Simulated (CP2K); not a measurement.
**InCl (SMILES [Cl][In]): HF/STO-3G**

What is the vertical ionisation energy of InCl at HF/STO-3G? 

The results are computed with CP2K 2026.2.

9 further runs of the same task are left out: 7 that didn't finish, 2 set aside as unsound or not needed.

**Experimental background.**

These values, all taken from reference works, describe free InCl in the gas phase, not solid indium(I) chloride. In the ¹Σ ground state the bond length is 2.4012 Å [4]. Microwave spectroscopy gives Bₑ = 0.1090580 cm⁻¹ for ¹¹⁵In³⁵Cl in the X ¹Σ⁺ state [3], which corresponds to the same bond length. The harmonic wavenumber ωₑ of that state, from electronic band spectra, is 317.4 cm⁻¹ [3], to be compared with a computed harmonic value. In the excited A ³Π₀⁺ state the bond is shorter and stiffer: band spectra give rₑ = 2.333 Å, Bₑ = 0.1155 cm⁻¹ and ωₑ = 340.3 cm⁻¹ [3].

The dissociation energy D₀ of ¹¹⁵In³⁵Cl is given as 428 kJ/mol [1] and, from thermochemical data with spectroscopic evidence, as 4.44 eV [3], which is the same energy in other units. Another compilation gives 435 kJ/mol for the bond strength [2]. The difference of 7 kJ/mol is smaller than the effect of spin-orbit coupling, which lowers the separated atoms, chiefly indium, more than the molecule. A calculation that omits it overestimates the dissociation energy by roughly 20 kJ/mol (0.2 eV), before any other error.

The first ionisation energy is listed as 9.51 eV, a value that its source marks as less certain [6], while photoelectron spectroscopy gives a vertical value of 9.75 eV [3]. The latter is the one to set beside an energy difference computed at the geometry of the neutral molecule. In the ultraviolet, molecular absorption spectrometry uses a wavelength of 267.2 nm [5].

Microwave spectroscopy gives nuclear quadrupole coupling constants e²Qq of −657 MHz at indium and −13.7 MHz at chlorine [7]. A second compilation lists 657.48 MHz for ¹¹⁵In [8], which matches the microwave result in magnitude but not in sign, and is best read as a magnitude. The chlorine coupling is far weaker than in a free chlorine atom, as expected for a strongly ionic bond.

Sources

[1] a printed reference work, on Group 13 diatomic hydrides and halides
[2] a printed reference work, on melting points, boiling points and bond dissociation energies
[3] a printed reference work, on spectroscopic constants of diatomic indium halides
[4] a printed reference work, on bond properties of heteronuclear diatomic molecules
[5] a printed reference work, on molecular absorption spectrometry of diatomic metal halides
[6] a printed reference work, on gas-phase ionization energies and ion thermochemistry of chlorine compounds
[7] a printed reference work, on nuclear quadrupole coupling in group III compounds
[8] a printed reference work, on nuclear quadrupole resonance data for metal compounds

This is context; the session makes no direct comparison.

## 1. Starting point

InCl has 2 atoms, charge 0, and is taken as a singlet. As SMILES, `[Cl][In]`. The shape is that of a PBE0-D4/def2-TZVP optimisation.

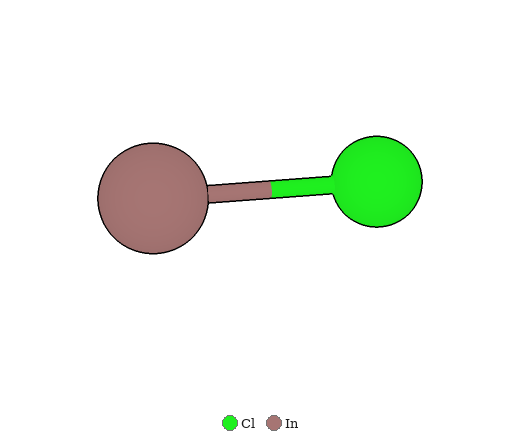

Viewed from a chosen angle; chlorine green, indium brown.

## 2. A single-point energy at HF/STO-3G

The input, qs.inp:

```
&FORCE_EVAL
  METHOD Quickstep
  &DFT
    BASIS_SET_FILE_NAME ./sto_3g.basis
    POTENTIAL_FILE_NAME POTENTIAL
    CHARGE 0
    MULTIPLICITY 1
    &QS
      METHOD GAPW
      EPS_DEFAULT 1.0E-10
    &END
    # real-space grids
    &MGRID
      CUTOFF 280
      REL_CUTOFF 50
      NGRIDS 4
    &END
    &POISSON
      PERIODIC NONE
      POISSON_SOLVER MULTIPOLE
    &END
    &SCF
      SCF_GUESS ATOMIC
      EPS_SCF 1.0E-07
      MAX_SCF 80
      ADDED_MOS 3
      &DIAGONALIZATION
        ALGORITHM STANDARD
      &END
      &MIXING
        METHOD DIRECT_P_MIXING
        ALPHA 0.4
      &END
    &END
    # exchange and correlation
    &XC
      &XC_FUNCTIONAL NONE
      &END
      # exact exchange
      &HF
        FRACTION 1
        &SCREENING
          EPS_SCHWARZ 1.0E-10
          SCREEN_ON_INITIAL_P F
        &END
        &INTERACTION_POTENTIAL
          POTENTIAL_TYPE COULOMB
        &END
        &MEMORY
          MAX_MEMORY 1050
        &END
      &END
    &END
    &PRINT
      &MOMENTS
        PERIODIC F
        REFERENCE COM
        MAX_MOMENT 1
      &END
      &MO ON
        ENERGIES T
        OCCUPATION_NUMBERS T
        NDIGITS 6
        &EACH
          QS_SCF 0
        &END
        ADD_LAST NUMERIC
      &END
      &LOWDIN ON
      &END
      &HIRSHFELD OFF
      &END
      &MO_MOLDEN ON
        NDIGITS 8
      &END
    &END
  &END
  # atoms, cell and kinds
  &SUBSYS
    &CELL
      ABC [angstrom] 7 7 9.4
      PERIODIC NONE
    &END
    &COORD
      UNIT bohr
      Cl     0.0000000     0.0000000    -0.0263239
      In     0.0000000     0.0000000     4.5345679
    &END
    &TOPOLOGY
      &CENTER_COORDINATES
      &END
    &END
    &KIND Cl
      BASIS_SET STO-3G
      POTENTIAL ALL
      LEBEDEV_GRID 194
      RADIAL_GRID 100
    &END
    &KIND In
      BASIS_SET STO-3G
      POTENTIAL ALL
      LEBEDEV_GRID 194
      RADIAL_GRID 100
      &POTENTIAL
        10 19 20
        0.50000000 0
      &END
    &END
  &END
&END

&GLOBAL
  PROJECT_NAME qs
  RUN_TYPE ENERGY
  PRINT_LEVEL MEDIUM
&END
```

Launch:

```sh
OMP_NUM_THREADS=1 cp2k.psmp -i qs.inp -o qs.out
```

The program printed:

```text
CP2K| version string:                                       CP2K version 2026.2
[...]
 GLOBAL| Method name                                                        CP2K
[...]
 GLOBAL| Run type                                                         ENERGY
[...]
 DFT| Spin restricted Kohn-Sham (RKS) calculation                            RKS
 DFT| Multiplicity                                                             1
[...]
 DFT| Charge                                                                   0
[...]
 QS| Method:                                                                GAPW
[...]
 QS| Density cutoff [a.u.]:                                                140.0
[...]
 QS| Relative density cutoff [a.u.]:                                        25.0
[...]
                             - Atoms:                                          2
[...]
                             - Spherical basis functions:                     36
[...]
 Number of electrons:                                                         66
[...]
     1 P_Mix/Diag. 0.40E+00    1.7     0.37475644     -6137.1774571017 -6.14E+03
[...]
    16 DIIS/Diag.  0.81E-07    0.1     0.00000006     -6137.5173370298  5.46E-12
  *** SCF run converged in    16 steps ***
[...]
  Overlap energy of the core charge distribution:               0.00000000031847
  Self energy of the core charge distribution:              -1553.46161649487226
  Core Hamiltonian energy:                                  -5132.99414618414175
  Hartree energy:                                             223.40254358084161
  Exchange-correlation energy:                                  0.00000000000000
  Hartree-Fock Exchange energy:                              -182.50765104561629
[...]
                     Mulliken Population Analysis
 #  Atom  Element  Kind  Atomic population                           Net charge
       1     Cl       1         17.548011                             -0.548011
       2     In       2         48.451989                              0.548011
 # Total charge                             66.000000                  0.000000
[...]
  Dipole moment [Debye]
    X=  0.6194563E-09 Y=  0.6194594E-09 Z=  0.3755260E+01  Total=      3.7552603
 ENERGY| Total FORCE_EVAL ( QS ) energy [hartree]          -6137.517337029770715
[...]
```

Run time: 4.2 s. Hardware: 1 thread of Arm Neoverse V1, shared host; peak memory 0.31 GiB.

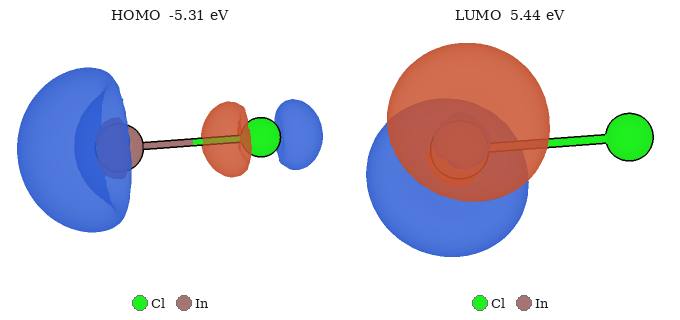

Frontier orbitals of this run, surfaces at ±0.2 Å^-3/2.

## 3. The doublet cation

The input, qs.inp:

```
&FORCE_EVAL
 METHOD QUICKSTEP
 &DFT
  BASIS_SET_FILE_NAME ./sto_3g.basis
  POTENTIAL_FILE_NAME POTENTIAL
  CHARGE 1
  MULTIPLICITY 2
  UKS T
  &QS
   METHOD GAPW
   EPS_DEFAULT 1.0E-10
  &END QS
  &MGRID
   CUTOFF 280
   REL_CUTOFF 50
   NGRIDS 4
  &END MGRID
  &POISSON
   PERIODIC NONE
   POISSON_SOLVER MULTIPOLE
  &END POISSON
  &SCF
   SCF_GUESS ATOMIC
   EPS_SCF 1.0E-06
   MAX_SCF 40
   &OT
    MINIMIZER DIIS
    PRECONDITIONER FULL_ALL
   &END OT
   &OUTER_SCF
    EPS_SCF 1.0E-06
    MAX_SCF 8
   &END OUTER_SCF
  &END SCF
  &XC
   &XC_FUNCTIONAL NONE
   &END XC_FUNCTIONAL
   &HF
    FRACTION 1
    &SCREENING
     EPS_SCHWARZ 1.0E-10
    &END SCREENING
    &MEMORY
     MAX_MEMORY 1050
    &END MEMORY
   &END HF
  &END XC
  &PRINT
   &MOMENTS
    PERIODIC F
    REFERENCE COM
    MAX_MOMENT 1
   &END MOMENTS
   &MO_CUBES
    NLUMO 5
    NHOMO -1
    WRITE_CUBE F
   &END MO_CUBES
   &LOWDIN ON
   &END LOWDIN
   &HIRSHFELD OFF
   &END HIRSHFELD
  &END PRINT
 &END DFT
 &SUBSYS
  &CELL
   ABC 7 7 9.4
   PERIODIC NONE
  &END CELL
  &COORD
   SCALED T
   Cl   0.50000000   0.50000000   0.37162128
   In   0.50000000   0.50000000   0.62837872
  &END COORD
  &KIND Cl
   BASIS_SET STO-3G
   POTENTIAL ALL
   LEBEDEV_GRID 194
   RADIAL_GRID 100
  &END KIND
  &KIND In
   BASIS_SET STO-3G
   POTENTIAL ALL
   LEBEDEV_GRID 194
   RADIAL_GRID 100
   &POTENTIAL
    10 19 20
    0.50000000 0
   &END POTENTIAL
  &END KIND
 &END SUBSYS
&END FORCE_EVAL
&GLOBAL
 PROJECT_NAME qs
 RUN_TYPE ENERGY
 PRINT_LEVEL MEDIUM
&END GLOBAL
```

Launch:

```sh
OMP_NUM_THREADS=1 cp2k.psmp -i qs.inp > qs.out 2>&1
```

The program printed:

```text
CP2K| version string:                                       CP2K version 2026.2
[...]
 GLOBAL| Method name                                                        CP2K
[...]
 GLOBAL| Run type                                                         ENERGY
[...]
 DFT| Spin unrestricted (spin-polarized) Kohn-Sham calculation               UKS
 DFT| Multiplicity                                                             2
[...]
 DFT| Charge                                                                   1
[...]
 QS| Method:                                                                GAPW
[...]
 QS| Density cutoff [a.u.]:                                                140.0
[...]
 QS| Relative density cutoff [a.u.]:                                        25.0
[...]
                             - Atoms:                                          2
[...]
                             - Spherical basis functions:                     36
[...]
 Number of electrons:                                                         33
[...]
     1 OT DIIS     0.15E+00    1.8     0.48505378     -6016.3506393099 -6.02E+03
[...]
    26 OT DIIS     0.15E+00    0.2     0.00000068     -6137.3297711343 -2.79E-08
  *** SCF run converged in    26 steps ***
[...]
  Overlap energy of the core charge distribution:               0.00000000031847
  Self energy of the core charge distribution:              -1553.46161649487226
  Core Hamiltonian energy:                                  -5133.48172361173056
  Hartree energy:                                             224.11861873544561
  Exchange-correlation energy:                                  0.00000000000000
  Hartree-Fock Exchange energy:                              -182.17074443655895
[...]
                     Mulliken Population Analysis
 #  Atom  Element  Kind  Atomic population (alpha,beta) Net charge  Spin moment
       1     Cl       1         8.737090     8.539916    -0.277005     0.197174
       2     In       2        24.262910    23.460084     1.277005     0.802826
 # Total charge and spin       33.000000    32.000000     1.000000     1.000000
[...]
  Dipole moment [Debye]
    X= -0.8777687E-05 Y=  0.1552467E-04 Z=  0.5869425E+01  Total=      5.8694253
[...]
 HOMO - LUMO gap [eV] :   10.407392
 ENERGY| Total FORCE_EVAL ( QS ) energy [hartree]          -6137.329771134317525
[...]
```

Wall time 16 s (1 thread of Arm Neoverse V1, shared host); peak memory 0.33 GiB.

## 4. Results

Level: HF/STO-3G.

| quantity | value |
| --- | --- |
| singlet InCl: total energy | -6137.51734 Eh |
| singlet InCl: dipole moment | 3.76 D |
| singlet InCl: HOMO energy | -5.31 eV |
| singlet InCl: LUMO energy | 5.44 eV |
| singlet InCl: HOMO–LUMO gap | 10.75 eV |
| doublet cation: total energy | -6137.32977 Eh |
| doublet cation: HOMO energy (highest over α and β) | -14.31 eV |
| doublet cation: LUMO energy (lowest over α and β) | -4.92 eV |
| doublet cation: ⟨S²⟩ | 0.762 |
| vertical ionisation energy (to the doublet cation) | 5.104 eV |

The vertical ionisation energy comes to 5.10 eV (118 kcal/mol). The negative HOMO energy of the first species, 5.31 eV, lies 0.21 eV above that difference. In a minimal basis such a difference can be off by several eV, whatever the method. Relativity is left out (singlet InCl) although the molecule holds a heavy atom. Relativity is left out (doublet cation) although the molecule holds a heavy atom.
